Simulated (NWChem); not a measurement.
**BCl3 (boron trichloride) at SVWN5/6-311+G(d,p)**

Aim: the vertical ionisation energy of BCl3 (boron trichloride) at SVWN5/6-311+G**, from 2 runs. 

The calculation is run with NWChem 7.3.0.

**What is known from experiment.**

Boron trichloride is a planar, trigonal molecule (D₃h) in which three equal B–Cl σ bonds are supplemented by π donation from chlorine into the otherwise empty boron p orbital.

The bond length from gas electron diffraction is 1.742 Å [6]. An older compiled value, 1.72 ± 0.01 Å [5], is short against the modern distance of about 1.74 Å, and the diffraction value is to be preferred. Being averaged over vibration, the latter exceeds the equilibrium distance by some thousandths of an ångström, which matters at the precision quoted.

The π system and the chlorine lone pairs appear in compiled ultraviolet photoelectron data for the gas. The first ionisation, from the in-plane lone-pair orbital 1a₂′, has an adiabatic energy of 11.64 ± 0.02 eV and a vertical energy of 11.73 ± 0.01 eV [4]. For the band assigned to 1e″, the out-of-plane lone pairs, the corresponding energies are 12.19 ± 0.04 and 12.39 ± 0.02 eV [4]; this assignment is disputed, and another study gives the band to the in-plane orbital 3e′. The π-bonding orbital 1a₂″ follows at 14.22 ± 0.02 eV adiabatic and 14.42 ± 0.01 eV vertical [4]. The vertical energies are the ones to set beside a calculation that keeps the cation at the neutral geometry; the adiabatic ones call for a relaxed cation.

The strength of the bonds is reflected in the enthalpy of formation of the gas from the elements, compiled as −96.5 kcal/mol at 298 K [1, 2]. The value of −403.76 kJ/mol in another reference work [3] is the same figure in other units, so the three entries are best counted as one.

Sources

[1] a printed reference work, on thermochemical data for barium, beryllium, bismuth, boron compounds
[2] a printed reference work, on standard thermodynamic properties of inorganic and organic compounds
[3] a printed reference work, on standard thermodynamic data of inorganic and organic substances
[4] a printed reference work, on ultraviolet photoelectron ionization energies of small molecules
[5] a printed reference work, on bond lengths and angles of inorganic molecules
[6] a printed reference work, on gas-phase structures of small inorganic molecules

This is context; the session makes no direct comparison.

## 1. The structure to begin with

The species is BCl3 (4 atoms), meant as a singlet with charge 0. SMILES: `ClB(Cl)Cl`. The shape is that of a PBE0-D4/def2-TZVP optimisation.

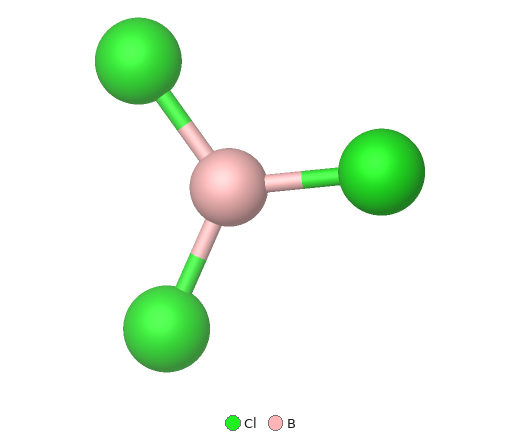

Viewed from a chosen angle; chlorine green, boron pink.

## 2. Energy and gradient at SVWN5/6-311+G(d,p)

test.nw

```
start test
title "BCl3 SVWN5"
memory stack 880 mb heap 220 mb global 1100 mb
charge 0
geometry units angstrom noautosym nocenter noautoz
 Cl      -0.257920       0.516440       1.638340
 B        0.000000       0.000000      -0.000010
 Cl       0.942010      -1.423060      -0.324000
 Cl      -0.684100       0.906610      -1.314320
end
basis spherical bse
 * library 6-311+G**
end
dft
 xc slater vwn_5
 grid fine
 convergence energy 1e-08
 maxiter 100
 mulliken
end
task dft gradient
```

Run with:

```console
$ nwchem test.nw > test.out
```

Log:

```text
[...]
          Wavefunction type:  closed shell.
          No. of atoms     :     4
          No. of electrons :    56
[...]
          Charge           :     0
          Spin multiplicity:     1
[...]
          AO basis - number of functions:   112
[...]
              XC Information
              --------------
                        Slater Exchange Functional  1.000 local
                      VWN V Correlation Functional  1.000 local
[...]
 d= 0,ls=0.0,diis     1  -1400.7767259092 -1.63D+03  1.61D-02  8.91D+00     1.4
[...]
 d= 0,ls=0.0,diis    11  -1400.9132347662 -1.36D-12  2.27D-08  4.79D-12    11.1
         Total DFT energy =    -1400.913234766210
      One electron energy =    -2396.726669939374
           Coulomb energy =      849.587789108752
    Exchange-Corr. energy =      -83.947532362142
 Nuclear repulsion energy =      230.173178426555
[...]
      Total Density - Mulliken Population Analysis
     ---------------------------------------------
    Atom       Charge   Shell Charges
 -----------   ------   -------------------------------------------------------
    1 Cl  17    16.82   0.77  1.19  0.88  1.11  1.02  0.99  7.44 -1.53  1.13  2.83  1.24 -0.09 -0.18  0.02
    2 B    5     5.53   1.11  0.87  0.45  0.69  1.12  0.26  0.41  0.09  0.30  0.22
    3 Cl  17    16.82   0.77  1.19  0.88  1.11  1.02  0.99  7.44 -1.53  1.13  2.83  1.24 -0.09 -0.18  0.02
    4 Cl  17    16.82   0.77  1.19  0.88  1.11  1.02  0.99  7.44 -1.53  1.13  2.83  1.24 -0.09 -0.18  0.02
[...]
  wavefunction    = closed shell
                         DFT ENERGY GRADIENTS
    atom               coordinates                        gradient
                 x          y          z           x          y          z
   1 Cl     -0.487398   0.975930   3.096014   -0.000176   0.000352   0.001114
   2 B       0.000000   0.000000  -0.000019   -0.000004   0.000006  -0.000007
   3 Cl      1.780141  -2.689193  -0.612271    0.000643  -0.000972  -0.000220
   4 Cl     -1.292762   1.713244  -2.483705   -0.000463   0.000614  -0.000886
[...]
```

It took 14 s on 1 thread of Intel Xeon 6975P-C (Granite Rapids), shared host; peak memory 0.12 GiB.

## 3. The doublet cation: the energy at USVWN5/6-311+G(d,p)

struct.xyz

```xyz
4
BCl3 SVWN5
Cl    -0.257920     0.516440     1.638340
B      0.000000     0.000000    -0.000010
Cl     0.942010    -1.423060    -0.324000
Cl    -0.684100     0.906610    -1.314320
```

struct.nw

```
start struct
title "BCl3 SVWN5"
memory stack 880 mb heap 220 mb global 1100 mb
charge 1

geometry noautosym nocenter noautoz
load format xyz struct.xyz
end

basis spherical bse
* library 6-311+G**
end

dft
xc slater vwn_5
mult 2
grid fine
convergence energy 1e-08
iterations 100
mulliken
end

task dft
```

Run with:

```console
$ nwchem struct.nw > struct.out
```

Log:

```text
[...]
          Wavefunction type:  spin polarized.
          No. of atoms     :     4
          No. of electrons :    55
[...]
          Charge           :     1
          Spin multiplicity:     2
[...]
          AO basis - number of functions:   112
[...]
              XC Information
              --------------
                        Slater Exchange Functional  1.000 local
                      VWN V Correlation Functional  1.000 local
[...]
 d= 0,ls=0.0,diis     1  -1400.3317639204 -1.63D+03  8.20D-03  3.27D+00     1.7
[...]
 d= 0,ls=0.0,diis    13  -1400.5080788717 -3.21D-09  1.43D-07  3.73D-10    15.9
[...]
         Total DFT energy =    -1400.508078871734
      One electron energy =    -2382.789670983857
           Coulomb energy =      835.700094432741
    Exchange-Corr. energy =      -83.591680747173
 Nuclear repulsion energy =      230.173178426555
[...]
      Total Density - Mulliken Population Analysis
     ---------------------------------------------
    Atom       Charge   Shell Charges
 -----------   ------   -------------------------------------------------------
    1 Cl  17    16.48   0.77  1.19  0.88  1.10  1.05  0.99  7.43 -1.53  1.11  2.75  1.00 -0.10 -0.19  0.02
    2 B    5     5.55   1.11  0.87  0.45  0.70  1.14  0.25  0.43  0.09  0.27  0.23
    3 Cl  17    16.48   0.77  1.19  0.88  1.10  1.05  0.99  7.43 -1.53  1.11  2.75  1.00 -0.10 -0.19  0.02
    4 Cl  17    16.48   0.77  1.19  0.88  1.10  1.05  0.99  7.43 -1.53  1.11  2.75  1.00 -0.10 -0.19  0.02
[...]
      <S2> =      0.7509 (Exact =     0.7500)
[...]
```

Wall time 17 s (1 thread of Intel Xeon 6975P-C (Granite Rapids), shared host); peak memory 0.12 GiB.

## 4. Outcome

Level: SVWN5/6-311+G**.

| quantity | value |
| --- | --- |
| singlet BCl3: total energy | -1400.91323 Eh |
| singlet BCl3: dipole moment | 0.00 D |
| singlet BCl3: HOMO energy | -7.87 eV |
| singlet BCl3: LUMO energy | -2.92 eV |
| singlet BCl3: HOMO–LUMO gap | 4.95 eV |
| singlet BCl3: largest force on an atom | 0.061 eV/Å |
| doublet cation: total energy | -1400.50808 Eh |
| doublet cation: HOMO energy (highest over α and β) | -14.78 eV |
| doublet cation: LUMO energy (lowest over α and β) | -14.21 eV |
| doublet cation: ⟨S²⟩ | 0.751 |
| vertical ionisation energy (to the doublet cation) | 11.025 eV |

In words: The vertical ionisation energy comes to 11.02 eV (254 kcal/mol). −ε(HOMO) before ionisation, 7.87 eV, is 3.15 eV below this ionisation energy. Mulliken charges (doublet cation) run from -0.55 on B2 to +0.52 on Cl1; in a basis this large or diffuse they mean little.
